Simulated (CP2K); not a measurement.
# C3H10Ge (GeHMe3), step by step

We compute a structure relaxation (MNDO), then the harmonic vibrations of C3H10Ge (GeHMe3). 

The results are computed with CP2K 2026.2.

1 further run of the same task is left out (set aside as unsound or not needed).

**What is known from experiment.**

Trimethylgermane has an electric dipole moment of $0.6685\ \mathrm{D}$, measured on the gas at $298.15\ \mathrm{K}$ and $100\ \mathrm{Torr}$ [1].

The vertical ionisation energies come from photoelectron spectra of the vapour taken with He(I) and He(II) radiation. The first two bands lie at $10.57\ \mathrm{eV}$ ($4e$) and $10.93\ \mathrm{eV}$ ($4a_1$) [1]. Further bands follow at $13.13\ \mathrm{eV}$ ($1a_2$), $13.90\ \mathrm{eV}$ ($3e$), $14.30\ \mathrm{eV}$ ($2e$), $16.40\ \mathrm{eV}$ ($3a_1$) and $18.02\ \mathrm{eV}$ ($2a_1$) [1]. The orbital labels, which count valence orbitals only, were assigned with the help of semi-empirical calculations [1]. The energies are therefore firmer ground for comparison than the order of the orbitals, above all for the first two bands, which are only $0.36\ \mathrm{eV}$ apart.

X-ray photoelectron spectroscopy of the gas gives core binding energies of $36.35\ \mathrm{eV}$ for Ge 3d and $289.88\ \mathrm{eV}$ for C 1s, on a scale calibrated to the Ne 2s and Ar 2p$_{3/2}$ lines [1].

For the Ge–H bond, reference works give a dissociation enthalpy at $298\ \mathrm{K}$ of $340 \pm 10\ \mathrm{kJ\,mol^{-1}}$ [3], also printed as $81 \pm 2\ \mathrm{kcal\,mol^{-1}}$ [2]; the two agree within rounding. The same figure is listed as derived from the kinetics of the reaction with iodine [1]. It is an older value, and later work places the bond strength higher, so it is a poor test of a calculation. A static bond energy also differs from this enthalpy by more than the quoted uncertainty: it should be larger by roughly $15\ \mathrm{kJ\,mol^{-1}}$, because the zero-point energy of the Ge–H stretching and bending modes is lost on dissociation, and the thermal terms offset only part of this.

Sources

[1] a printed reference work, on properties and spectra of trimethylgermane
[2] a printed reference work, on bond dissociation energies of polyatomic molecules
[3] a printed reference work, on bond dissociation energies of polyatomic molecules

The runs below aren't set against these values.

## 1. The system as given

The species is C3H10Ge (14 atoms), meant as a singlet with charge 0. SMILES: `[H][Ge]([CH3])([CH3])[CH3]`. The shape comes from GFN2-xTB, which is rough for such elements, and wasn't checked as a minimum. The run starts from this shape.

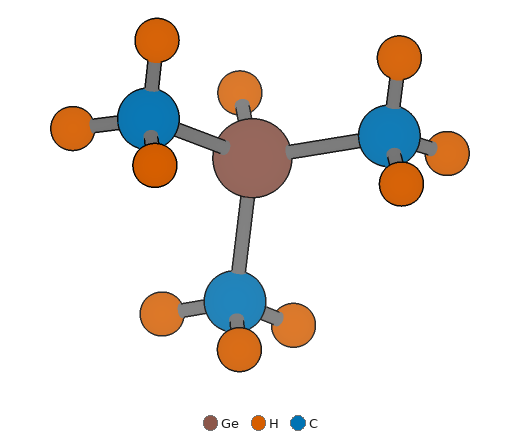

The structure, seen from a chosen angle (germanium brown, hydrogen orange, carbon blue).

## 2. A structure relaxation at MNDO (run 1)

molecule.xyz

```xyz
14

Ge     0.002600     0.002560     0.516150
H      0.011370     0.009690     2.033950
C      1.872920     0.007150    -0.128240
H      2.419710     0.860940     0.260610
H      1.894410     0.059200    -1.213930
H      2.395120    -0.895220     0.176040
C     -0.943620     1.619500    -0.118570
H     -1.973880     1.630390     0.225260
H     -0.950600     1.647260    -1.205080
H     -0.459060     2.523410     0.238760
C     -0.930920    -1.628100    -0.102420
H     -1.967320    -1.633190     0.223600
H     -0.452080    -2.524580     0.282000
H     -0.918640    -1.679010    -1.188130
```

calc.inp

```
&GLOBAL
 PROJECT_NAME calc
 RUN_TYPE GEO_OPT
 PRINT_LEVEL LOW
&END GLOBAL

! ionic moves
&MOTION
 &GEO_OPT
  OPTIMIZER BFGS
  MAX_ITER 100
  MAX_FORCE 1.0E-04
  RMS_FORCE 6.7E-05
 &END GEO_OPT
 &PRINT
  &TRAJECTORY
   &EACH
    GEO_OPT 1
   &END EACH
  &END TRAJECTORY
  &FORCES ON
   &EACH
    GEO_OPT 1
   &END EACH
  &END FORCES
  &RESTART OFF
  &END RESTART
  &RESTART_HISTORY OFF
  &END RESTART_HISTORY
 &END PRINT
&END MOTION

&FORCE_EVAL
 METHOD QS
 &DFT
  ! Quickstep
  &QS
   METHOD MNDO
   EPS_DEFAULT 1.0E-10
   &SE
    &COULOMB
     CUTOFF [angstrom] 50
     RC_RANGE [angstrom] 0
    &END COULOMB
    &EXCHANGE
     CUTOFF [angstrom] 50
     RC_RANGE [angstrom] 0
    &END EXCHANGE
   &END SE
  &END QS
  ! cluster boundary conditions
  &POISSON
   PERIODIC NONE
   POISSON_SOLVER ANALYTIC
  &END POISSON
  &SCF
   SCF_GUESS ATOMIC
   EPS_SCF 1.0E-07
   MAX_SCF 150
   &DIAGONALIZATION
    ALGORITHM STANDARD
   &END DIAGONALIZATION
   &MIXING
    METHOD DIRECT_P_MIXING
    ALPHA 0.4
   &END MIXING
  &END SCF
  ! extra output
  &PRINT
   &MOMENTS
    PERIODIC F
    REFERENCE COM
    MAX_MOMENT 1
   &END MOMENTS
   &MULLIKEN OFF
   &END MULLIKEN
   &HIRSHFELD OFF
   &END HIRSHFELD
  &END PRINT
 &END DFT
 ! atoms, cell and kinds
 &SUBSYS
  ! box in angstrom
  &CELL
   ABC 16.4 17 15.2
   PERIODIC NONE
  &END CELL
  &TOPOLOGY
   COORD_FILE_NAME molecule.xyz
   COORD_FILE_FORMAT XYZ
   &CENTER_COORDINATES
   &END CENTER_COORDINATES
  &END TOPOLOGY
 &END SUBSYS
&END FORCE_EVAL
```

The run is started by

```sh
$ OMP_NUM_THREADS=1 cp2k.psmp calc.inp > calc.out
```

What it wrote:

```text
CP2K| version string:                                       CP2K version 2026.2
[...]
 GLOBAL| Method name                                                        CP2K
[...]
 GLOBAL| Run type                                                        GEO_OPT
[...]
                             - Atoms:                                         14
[...]
                             - Spherical basis functions:                     26
[...]
 Number of electrons:                                                         26
[...]
     1 P_Mix/Diag. 0.40E+00    0.0     0.87607671       -14.6147133542 -1.46E+01
[...]
  *** SCF run converged in    17 steps ***
[...]
 ENERGY| Total FORCE_EVAL ( QS ) energy [hartree]            -22.281293556336578
[...]
 OPT| Step number                                                              0
[...]
 OPT| Total energy [hartree]                                      -22.2812935563
[...]
 OPT| Step number                                                              5
[...]
 OPT| Total energy [hartree]                                      -22.2860471396
[...]
 OPT| Step number                                                              6
[...]
 OPT| Total energy [hartree]                                      -22.2860474503
[...]
 ***                    GEOMETRY OPTIMIZATION COMPLETED                      ***
[...]
     9 DIIS/Diag.  0.12E-06    0.0     0.00000005       -22.2860474503 -1.14E-13
  *** SCF run converged in     9 steps ***
  Core-core repulsion energy [eV]:                           1608.94003048112108
  Core Hamiltonian energy [eV]:                              -890.60970517230851
  Two-electron integral energy [eV]:                        -2649.52903424698798
  Electronic energy [eV]:                                   -2215.37422229580261
  Total energy [eV]:                                         -606.43419181468153
  Atomic reference energy [eV]:                               605.51964638166760
  Heat of formation [kcal/mol]:                               -21.08992037341304
[...]
 SE_DIPOLE| Moment [Debye]          0.00141650       0.00024494       0.11649027
 SE_DIPOLE| Derivative [a.u.]       0.00000000       0.00000000       0.00000000
 ENERGY| Total FORCE_EVAL ( QS ) energy [hartree]            -22.286047450268413
[...]
```

Run time: 1.2 s. Hardware: 1 thread of Intel Xeon 6975P-C (Granite Rapids), shared host; peak memory 0.19 GiB.

Step by step:

```csv
step,energy from the first frame kept (eV),largest force (eV/Å)
1,0.0000,0.2416
2,-0.0109,0.0678
3,-0.0130,0.0476
4,-0.0136,0.0222
5,-0.0136,0.0104
6,-0.0136,0.0032
7,-0.0136,0.0032
```

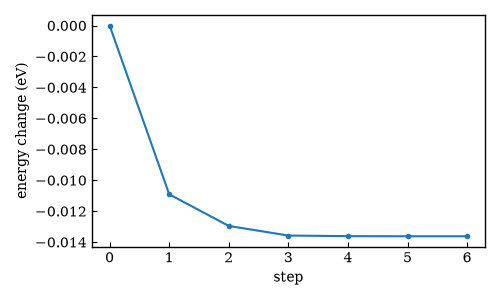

Energy along the run.

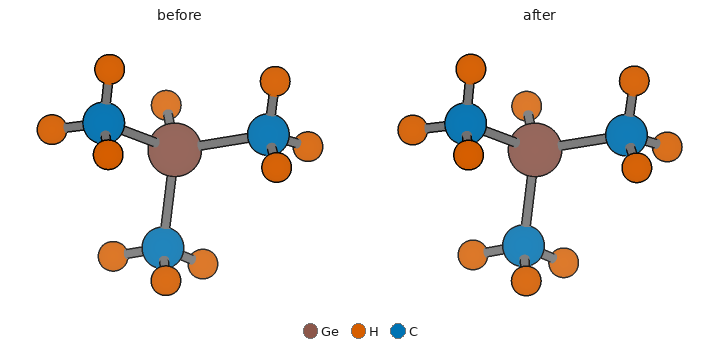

Before and after, at one scale.

After the run. Bond lengths: Ge1–C3 1.934 Å, Ge1–C7 1.934 Å, Ge1–C11 1.934 Å, Ge1–H2 1.489 Å, C3–H4 1.107 Å, C3–H5 1.107 Å, C3–H6 1.107 Å, C7–H8 1.107 Å, C7–H9 1.107 Å, C7–H10 1.107 Å, C11–H12 1.107 Å, C11–H13 1.107 Å, C11–H14 1.107 Å. Some angles: C3–Ge1–C7 110.1°, C3–Ge1–C11 110.1°, C7–Ge1–C11 110.2°, Ge1–C3–H4 111.7°, Ge1–C3–H5 112.5°, Ge1–C3–H6 111.8°, H2–Ge1–C3 108.8°, H2–Ge1–C7 108.8°, H2–Ge1–C11 108.8°, Ge1–C7–H8 111.7°.

## 3. The harmonic vibrations at MNDO (run 2)

molecule.xyz

```xyz
14

Ge     7.979820     8.502959     7.701293
H      7.988702     8.509962     9.190035
C      9.807062     8.507558     7.066399
H     10.375252     9.371180     7.461941
H      9.870905     8.559019     5.962667
H     10.352350     7.596063     7.377687
C      7.054780    10.082519     7.075920
H      6.005253    10.108698     7.426468
H      7.026617    10.146415     5.971380
H      7.537054    11.009998     7.439677
C      7.067251     6.910059     7.091597
H      6.011688     6.889410     7.423939
H      7.543811     5.990717     7.482581
H      7.058657     6.823634     5.988270
```

molecule.inp

```
&FORCE_EVAL
   METHOD Quickstep
   &DFT
      &QS
         METHOD MNDO
         EPS_DEFAULT 1.0E-10
         &SE
            &COULOMB
               CUTOFF [angstrom] 50
               RC_RANGE [angstrom] 0
            &END COULOMB
            &EXCHANGE
               CUTOFF [angstrom] 50
               RC_RANGE [angstrom] 0
            &END EXCHANGE
         &END SE
      &END QS
      &POISSON
         PERIODIC NONE
         POISSON_SOLVER ANALYTIC
      &END POISSON
      &SCF
         SCF_GUESS ATOMIC
         EPS_SCF 1.0E-08
         MAX_SCF 150
         &DIAGONALIZATION
            ALGORITHM STANDARD
         &END DIAGONALIZATION
         &MIXING
            METHOD DIRECT_P_MIXING
            ALPHA 0.4
         &END MIXING
      &END SCF
      &PRINT
         &MOMENTS
            PERIODIC F
            REFERENCE COM
            MAX_MOMENT 1
         &END MOMENTS
         &MULLIKEN OFF
         &END MULLIKEN
         &HIRSHFELD OFF
         &END HIRSHFELD
      &END PRINT
   &END DFT
   &SUBSYS
      &CELL
         ABC 16.4 17 15.2
         PERIODIC NONE
      &END CELL
      &TOPOLOGY
         COORD_FILE_NAME molecule.xyz
         COORD_FILE_FORMAT XYZ
         &CENTER_COORDINATES
         &END CENTER_COORDINATES
      &END TOPOLOGY
   &END SUBSYS
&END FORCE_EVAL
&VIBRATIONAL_ANALYSIS
   DX 0.02
   INTENSITIES T
   NPROC_REP 1
   &PRINT
      &PROGRAM_RUN_INFO ON
      &END PROGRAM_RUN_INFO
   &END PRINT
&END VIBRATIONAL_ANALYSIS
&GLOBAL
   PROJECT molecule
   RUN_TYPE VIBRATIONAL_ANALYSIS
   PRINT_LEVEL LOW
&END GLOBAL
```

The run is started by

```sh
$ OMP_NUM_THREADS=1 cp2k.psmp -i molecule.inp -o molecule.out
```

What it wrote:

```text
CP2K| version string:                                       CP2K version 2026.2
[...]
 GLOBAL| Method name                                                        CP2K
[...]
 GLOBAL| Run type                                           VIBRATIONAL_ANALYSIS
[...]
                             - Atoms:                                         14
[...]
                             - Spherical basis functions:                     26
[...]
  Dipole moment [Debye]
    X=    0.00244209 Y=    0.00388841 Z=    0.00138140     Total=     0.00479497
 VIB| REPLICA Nr.    1- Energy and Forces for particle:    4  coordinate: Z - DZ
[...]
 VIB|Frequency (cm^-1)  7.5396061695E+01    8.5796837433E+01    8.7064591737E+01
 VIB|IR int (KM/Mole)   3.5664076601E-04    1.5927767283E-03    7.6222002394E-04
[...]
 VIB|Frequency (cm^-1)  3.2688830937E+03    3.2690347371E+03    3.2696877858E+03
 VIB|IR int (KM/Mole)   5.4545653827E+00    1.5121933311E-01    3.1862815123E+01
[...]
 VIB|Frequency (cm^-1)  3.3491347320E+03    3.3491575577E+03    3.3493821173E+03
 VIB|IR int (KM/Mole)   6.0134085059E+00    5.9910903383E+00    1.3280507169E+00
[...]
```

Run time: 3.9 s. Hardware: 1 thread of Intel Xeon 6975P-C (Granite Rapids), shared host; peak memory 0.19 GiB.

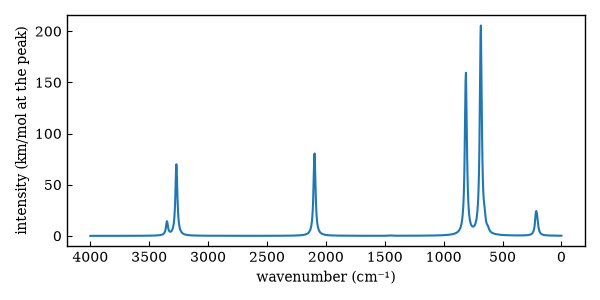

Harmonic infrared spectrum, unscaled, lines broadened by 10 cm⁻¹.

## 4. What came out

```
                                quantity           value
    run 1, MNDO: total energy at the end    -22.28605 Eh
              run 1, MNDO: dipole moment          0.12 D
          run 1, MNDO: heat of formation  -21.1 kcal/mol
 run 2, MNDO: lowest harmonic wavenumber         75 cm⁻¹
run 2, MNDO: highest harmonic wavenumber       3349 cm⁻¹
          run 2, MNDO: zero-point energy    320.9 kJ/mol
```

What this shows: The optimisation (run 1, MNDO) took 6 steps. All 36 modes (run 2, MNDO) are real, so the shape is a minimum at this level.
